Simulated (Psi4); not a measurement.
# GeCl2 (SMILES Cl[Ge]Cl): levels of theory compared

Aim: a comparison of 3 runs (B3LYP/aug-cc-pVDZ, CAM-B3LYP/aug-cc-pVDZ, M06-L/aug-cc-pVDZ) of GeCl2. 

The calculation is run with Psi4 1.11.

16 further runs of the same task are left out: 16 that didn't finish.

**What is known from experiment.**

The values below come from reference works and concern the single bent molecule, in the gas except where a matrix is named.

Gas electron diffraction gives a Ge–Cl bond length of 2.183 Å and a Cl–Ge–Cl angle of 100.3° [2]. Both are thermal averages. Vibrational averaging makes the diffraction distance longer than the equilibrium distance r_e, by roughly 0.01 Å here, so it does not allow a direct test of r_e at the level of thousandths of an ångström.

For the ¹A₁ ground state in the gas, the symmetric stretch ν₁ is 391 cm⁻¹ and the bend ν₂ is 159 cm⁻¹ [3]. Raman spectra of the molecule isolated in solid N₂ at 5 K give ν₁ = 390 cm⁻¹ and ν₃ = 362 cm⁻¹ [4]. The ν₃ value thus belongs to a molecule perturbed by its host and is a looser guide to the free one.

The origin T₀₀ of the transition from ¹A₁ to the triplet ³B₁ lies at 22315.0 cm⁻¹ [3]. It connects vibrational ground levels, so its counterpart is an adiabatic singlet–triplet separation with zero-point energies included, not a vertical excitation.

The enthalpy of formation of the gas from the elements at 298 K is −171 ± 5 kJ/mol [1], which allows a check on energies only to within that margin.

Sources

[1] a printed reference work, on enthalpies of formation of free radicals
[2] a printed reference work, on gas-phase molecular structures, bond lengths and angles
[3] a printed reference work, on spectroscopy of triatomic heavy carbene analogs
[4] a printed reference work, on Raman vibrational frequencies of matrix-isolated small molecules

The runs below aren't set against these values.

## 1. The structure to begin with

The species is GeCl2 (3 atoms), meant as a singlet with charge 0. SMILES: `Cl[Ge]Cl`. The Cl1–Ge2 distance was set to 3.927 Å, away from the relaxed value. At this shape a bond of the SMILES string is far longer than usual.

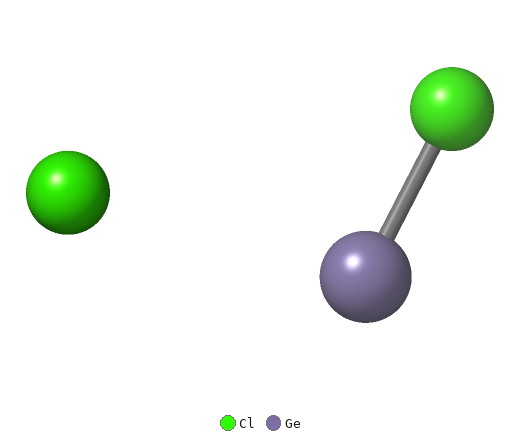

Viewed from a chosen angle; chlorine green, germanium purple.

## 2. A single-point energy at B3LYP/aug-cc-pVDZ (run 1)

calc.inp

```
memory 2200 MB

molecule geom {
  Cl
  Ge 1 R2
  Cl 2 R3 1 A3

  R2 = 3.9269
  R3 = 2.18156
  A3 = 99.9887
  symmetry c1
}

set basis aug-cc-pVDZ
set puream true
set e_convergence 1e-09
set d_convergence 1e-08
set scf_type pk
set dft_radial_points 99
set dft_spherical_points 590

e_tot, wfn = energy("b3lyp", return_wfn=True)
oeprop(wfn, "WIBERG_LOWDIN_INDICES", "DIPOLE", "QUADRUPOLE")
```

The run is started by

```bash
$ psi4 -i calc.inp -o calc.out -n 1
```

calc.out:

```text
[...]
  Running in c1 symmetry.
[...]
  Nuclear repulsion =  237.048908916080592
[...]
  Multiplicity = 1
[...]
  Nalpha       = 33
  Nbeta        = 33
[...]
    Number of basis functions: 90
[...]
   @RKS iter   1: -2996.86366765337289   -3.42678e+00   1.19749e-02 DIIS/ADIIS
[...]
   @RKS iter  20: -2997.44519961616561   -2.50111e-11   6.02505e-09 DIIS
[...]
    Orbital Energies [Eh]
    ---------------------
    Doubly Occupied:
       1A   -398.935739     2A   -101.615090     3A   -101.459529
       4A    -49.973648     5A    -44.496528     6A    -44.495687
       7A    -44.494721     8A     -9.532408     9A     -9.373162
      10A     -7.291223    11A     -7.287558    12A     -7.286558
      13A     -7.133502    14A     -7.128049    15A     -7.127323
      16A     -6.384198    17A     -4.556744    18A     -4.553172
      19A     -4.550775    20A     -1.372420    21A     -1.371524
      22A     -1.369833    23A     -1.368105    24A     -1.366785
      25A     -0.889003    26A     -0.700740    27A     -0.578765
      28A     -0.405928    29A     -0.404517    30A     -0.401555
      31A     -0.246288    32A     -0.236697    33A     -0.236130
[...]
  @RKS Final Energy: -2997.44519961616561
   => Energetics <=
    Nuclear Repulsion Energy =            237.0489089160805918
    One-Electron Energy =               -4634.8040402602600807
    Two-Electron Energy =                1509.3000503034347730
    DFT Exchange-Correlation Energy =    -108.9901185754212065
    Empirical Dispersion Energy =           0.0000000000000000
    VV10 Nonlocal Energy =                  0.0000000000000000
    Total Energy =                      -2997.4451996161656098
[...]
 Multipole Moments:
 ------------------------------------------------------------------------------------
     Multipole            Electronic (a.u.)      Nuclear  (a.u.)        Total (a.u.)
 ------------------------------------------------------------------------------------
 L = 1.  Multiply by 2.5417464519 to convert [e a0] to [Debye]
 Dipole X            :         -4.1217350            3.8850210           -0.2367140
 Dipole Y            :        -10.2558612            6.4165922           -3.8392691
 Dipole Z            :         -0.0000000            0.0000000           -0.0000000
 Magnitude           :                                                    3.8465596
 L = 2.  Multiply by 1.3450342976 to convert [e a0^2] to [Debye ang]
 Quadrupole XX       :       -239.7098064          208.2779741          -31.4318323
 Quadrupole XY       :        172.7010954         -168.1921496            4.5089458
[...]
```

It took 94 s on 1 thread of Intel Xeon at 2.50GHz (Skylake/Cascade Lake), shared host; peak memory 0.91 GiB.

## 3. A single-point energy at CAM-B3LYP/aug-cc-pVDZ (run 2)

calc.py

```python
import psi4

psi4.set_memory('2200 MB')
psi4.set_num_threads(1)
psi4.core.set_output_file('cl2ge.out', False)

m = psi4.geometry("""
0 1
Cl
Ge 1 3.9269
Cl 2 2.18156 1 99.9887
units angstrom
symmetry c1
no_reorient
no_com
""")

psi4.set_options({
    'basis': 'aug-cc-pVDZ',
    'puream': True,
    'e_convergence': 1e-09,
    'd_convergence': 1e-08,
    'scf_type': 'pk',
    'dft_radial_points': 99,
    'dft_spherical_points': 590,
})

E, wfn = psi4.energy('CAM-B3LYP', molecule=m, return_wfn=True)
psi4.oeprop(wfn, 'WIBERG_LOWDIN_INDICES', 'MULLIKEN_CHARGES', 'QUADRUPOLE')
print('E =', round(E, 9))
```

The run is started by

```bash
$ python calc.py
```

cl2ge.out:

```text
[...]
  Running in c1 symmetry.
[...]
  Nuclear repulsion =  237.048908916080592
[...]
  Multiplicity = 1
[...]
  Nalpha       = 33
  Nbeta        = 33
[...]
    Number of basis functions: 90
[...]
   @RKS iter   1: -2996.93174630145086   -3.67757e+00   1.19707e-02 ADIIS/DIIS
[...]
   @RKS iter  17: -2997.50038518957535   -1.63709e-11   3.77294e-09 DIIS
[...]
    Orbital Energies [Eh]
    ---------------------
    Doubly Occupied:
       1A   -399.023153     2A   -101.693170     3A   -101.512476
       4A    -50.055453     5A    -44.580316     6A    -44.579527
       7A    -44.578278     8A     -9.610823     9A     -9.426683
      10A     -7.370846    11A     -7.366953    12A     -7.365980
      13A     -7.187975    14A     -7.182436    15A     -7.182211
      16A     -6.476203    17A     -4.650553    18A     -4.647142
      19A     -4.643711    20A     -1.466345    21A     -1.465660
      22A     -1.463203    23A     -1.461612    24A     -1.460278
      25A     -0.976500    26A     -0.763155    27A     -0.657071
      28A     -0.472317    29A     -0.471179    30A     -0.469525
      31A     -0.284842    32A     -0.283737    33A     -0.283725
[...]
  @RKS Final Energy: -2997.50038518957535
   => Energetics <=
    Nuclear Repulsion Energy =            237.0489089160805918
    One-Electron Energy =               -4634.2833952535411299
    Two-Electron Energy =                1504.7436333917335105
    DFT Exchange-Correlation Energy =    -105.0095322438488239
    Empirical Dispersion Energy =           0.0000000000000000
    VV10 Nonlocal Energy =                  0.0000000000000000
    Total Energy =                      -2997.5003851895753542
[...]
 Multipole Moments:
 ------------------------------------------------------------------------------------
     Multipole            Electronic (a.u.)      Nuclear  (a.u.)        Total (a.u.)
 ------------------------------------------------------------------------------------
 L = 1.  Multiply by 2.5417464519 to convert [e a0] to [Debye]
 Dipole X            :         -4.1152374            3.8850210           -0.2302164
 Dipole Y            :        -10.7786851            6.4165922           -4.3620930
 Dipole Z            :          0.0000000            0.0000000            0.0000000
 Magnitude           :                                                    4.3681638
 L = 2.  Multiply by 1.3450342976 to convert [e a0^2] to [Debye ang]
 Quadrupole XX       :       -239.6857878          208.2779741          -31.4078137
 Quadrupole XY       :        173.2155521         -168.1921496            5.0234025
[...]
  Mulliken Charges: (a.u.)
   Center  Symbol    Alpha    Beta     Spin     Total
       1    CL     8.81330  8.81330  0.00000 -0.62659
       2    GE    15.55969 15.55969  0.00000  0.88062
       3    CL     8.62701  8.62701  0.00000 -0.25403
   Total alpha = 33.00000, Total beta = 33.00000, Total charge = -0.00000
  Wiberg Bond Indices using Orthogonal Lowdin Orbitals:
[...]
```

On the terminal:

```text
E = -2997.50038519
```

Wall time 3.3 min (1 thread of Intel Xeon at 2.50GHz (Skylake/Cascade Lake), shared host); peak memory 0.98 GiB.

## 4. The energy at M06-L/aug-cc-pVDZ (run 3)

cl2ge.in

```
memory 2.2 GB

molecule molecule1 {
  0 1
  Cl     0.219208    -3.080741     1.426534
  Ge    -0.421210     0.067170    -0.832020
  Cl     0.486630     1.614500     0.409270
  symmetry c1
  no_reorient
  no_com
}

set basis aug-cc-pVDZ
set puream true
set e_convergence 1e-09
set d_convergence 1e-08
set scf_type pk
set dft_radial_points 99
set dft_spherical_points 590

result, w = energy("m06-l", return_wfn=True)
oeprop(w, "MULLIKEN_CHARGES", "WIBERG_LOWDIN_INDICES", "DIPOLE")
print_variables()
```

The run is started by

```bash
$ psi4 cl2ge.in cl2ge.out -n 1
```

cl2ge.out:

```text
[...]
  Running in c1 symmetry.
[...]
  Nuclear repulsion =  237.048898558579481
[...]
  Multiplicity = 1
[...]
  Nalpha       = 33
  Nbeta        = 33
[...]
    Number of basis functions: 90
[...]
   @RKS iter   1: -2996.75677426754964   -3.31260e+00   1.17025e-02 ADIIS/DIIS
[...]
   @RKS iter  27: -2997.30636186416268   -1.22782e-11   7.24812e-09 DIIS
[...]
    Orbital Energies [Eh]
    ---------------------
    Doubly Occupied:
       1A   -398.279022     2A   -101.255938     3A   -101.105373
       4A    -49.871261     5A    -44.293053     6A    -44.292393
       7A    -44.291316     8A     -9.476863     9A     -9.322572
      10A     -7.180818    11A     -7.176598    12A     -7.175813
      13A     -7.027400    14A     -7.022741    15A     -7.021265
      16A     -6.379281    17A     -4.503024    18A     -4.500079
      19A     -4.497127    20A     -1.285455    21A     -1.284921
      22A     -1.283169    23A     -1.281497    24A     -1.280792
      25A     -0.851249    26A     -0.669513    27A     -0.538364
      28A     -0.375563    29A     -0.373792    30A     -0.370317
      31A     -0.227667    32A     -0.210872    33A     -0.206924
[...]
  @RKS Final Energy: -2997.30636186416268
   => Energetics <=
    Nuclear Repulsion Energy =            237.0488985585794808
    One-Electron Energy =               -4635.3205107997573577
    Two-Electron Energy =                1536.3197733599115509
    DFT Exchange-Correlation Energy =    -135.3545229828969241
    Empirical Dispersion Energy =           0.0000000000000000
    VV10 Nonlocal Energy =                  0.0000000000000000
    Total Energy =                      -2997.3063618641626817
[...]
 Multipole Moments:
 ------------------------------------------------------------------------------------
     Multipole            Electronic (a.u.)      Nuclear  (a.u.)        Total (a.u.)
 ------------------------------------------------------------------------------------
 L = 1.  Multiply by 2.5417464519 to convert [e a0] to [Debye]
 Dipole X            :          2.0585256           -2.7958007           -0.7372750
 Dipole Y            :         45.8575746          -43.0416438            2.8159309
 Dipole Z            :        -10.9991025            8.6625575           -2.3365450
 Magnitude           :                                                    3.7326242
[...]
  Mulliken Charges: (a.u.)
   Center  Symbol    Alpha    Beta     Spin     Total
       1    CL     8.76270  8.76270  0.00000 -0.52541
       2    GE    15.58025 15.58025  0.00000  0.83950
       3    CL     8.65705  8.65705  0.00000 -0.31409
   Total alpha = 33.00000, Total beta = 33.00000, Total charge =  0.00000
  Wiberg Bond Indices using Orthogonal Lowdin Orbitals:
[...]
```

Wall time 2.5 min (1 thread of Intel Xeon at 2.50GHz (Skylake/Cascade Lake), shared host); peak memory 1.4 GiB.

## 5. The series

```csv
run,level,energy (Eh),dipole moment (D),HOMO energy (eV),LUMO energy (eV),wall time
1,B3LYP/aug-cc-pVDZ,-2997.445200,9.78,-6.43,-5.17,94 s
2,CAM-B3LYP/aug-cc-pVDZ,-2997.500385,11.10,-7.72,-4.18,3.3 min
3,M06-L/aug-cc-pVDZ,-2997.306362,9.49,-5.63,-5.39,2.5 min
```

## 6. Summary of results

| quantity | value |
| --- | --- |
| run 3: total energy | -2997.30636 Eh |
| run 3: dipole moment | 9.49 D |
| run 3: HOMO energy | -5.63 eV |
| run 3: LUMO energy | -5.39 eV |
| run 3: HOMO–LUMO gap | 0.25 eV |

The dipole moment (its size) runs from 9.49 D (M06-L/aug-cc-pVDZ) to 11.10 D (CAM-B3LYP/aug-cc-pVDZ). The HOMO–LUMO gap runs from 0.25 eV (M06-L/aug-cc-pVDZ) to 3.54 eV (CAM-B3LYP/aug-cc-pVDZ). Totals of different functionals can't be ranked against each other. In runs 1, 2, 3 a closed-shell determinant meets a far-stretched bond, which it describes badly. All runs together took 7.4 min, the longest 3.3 min.
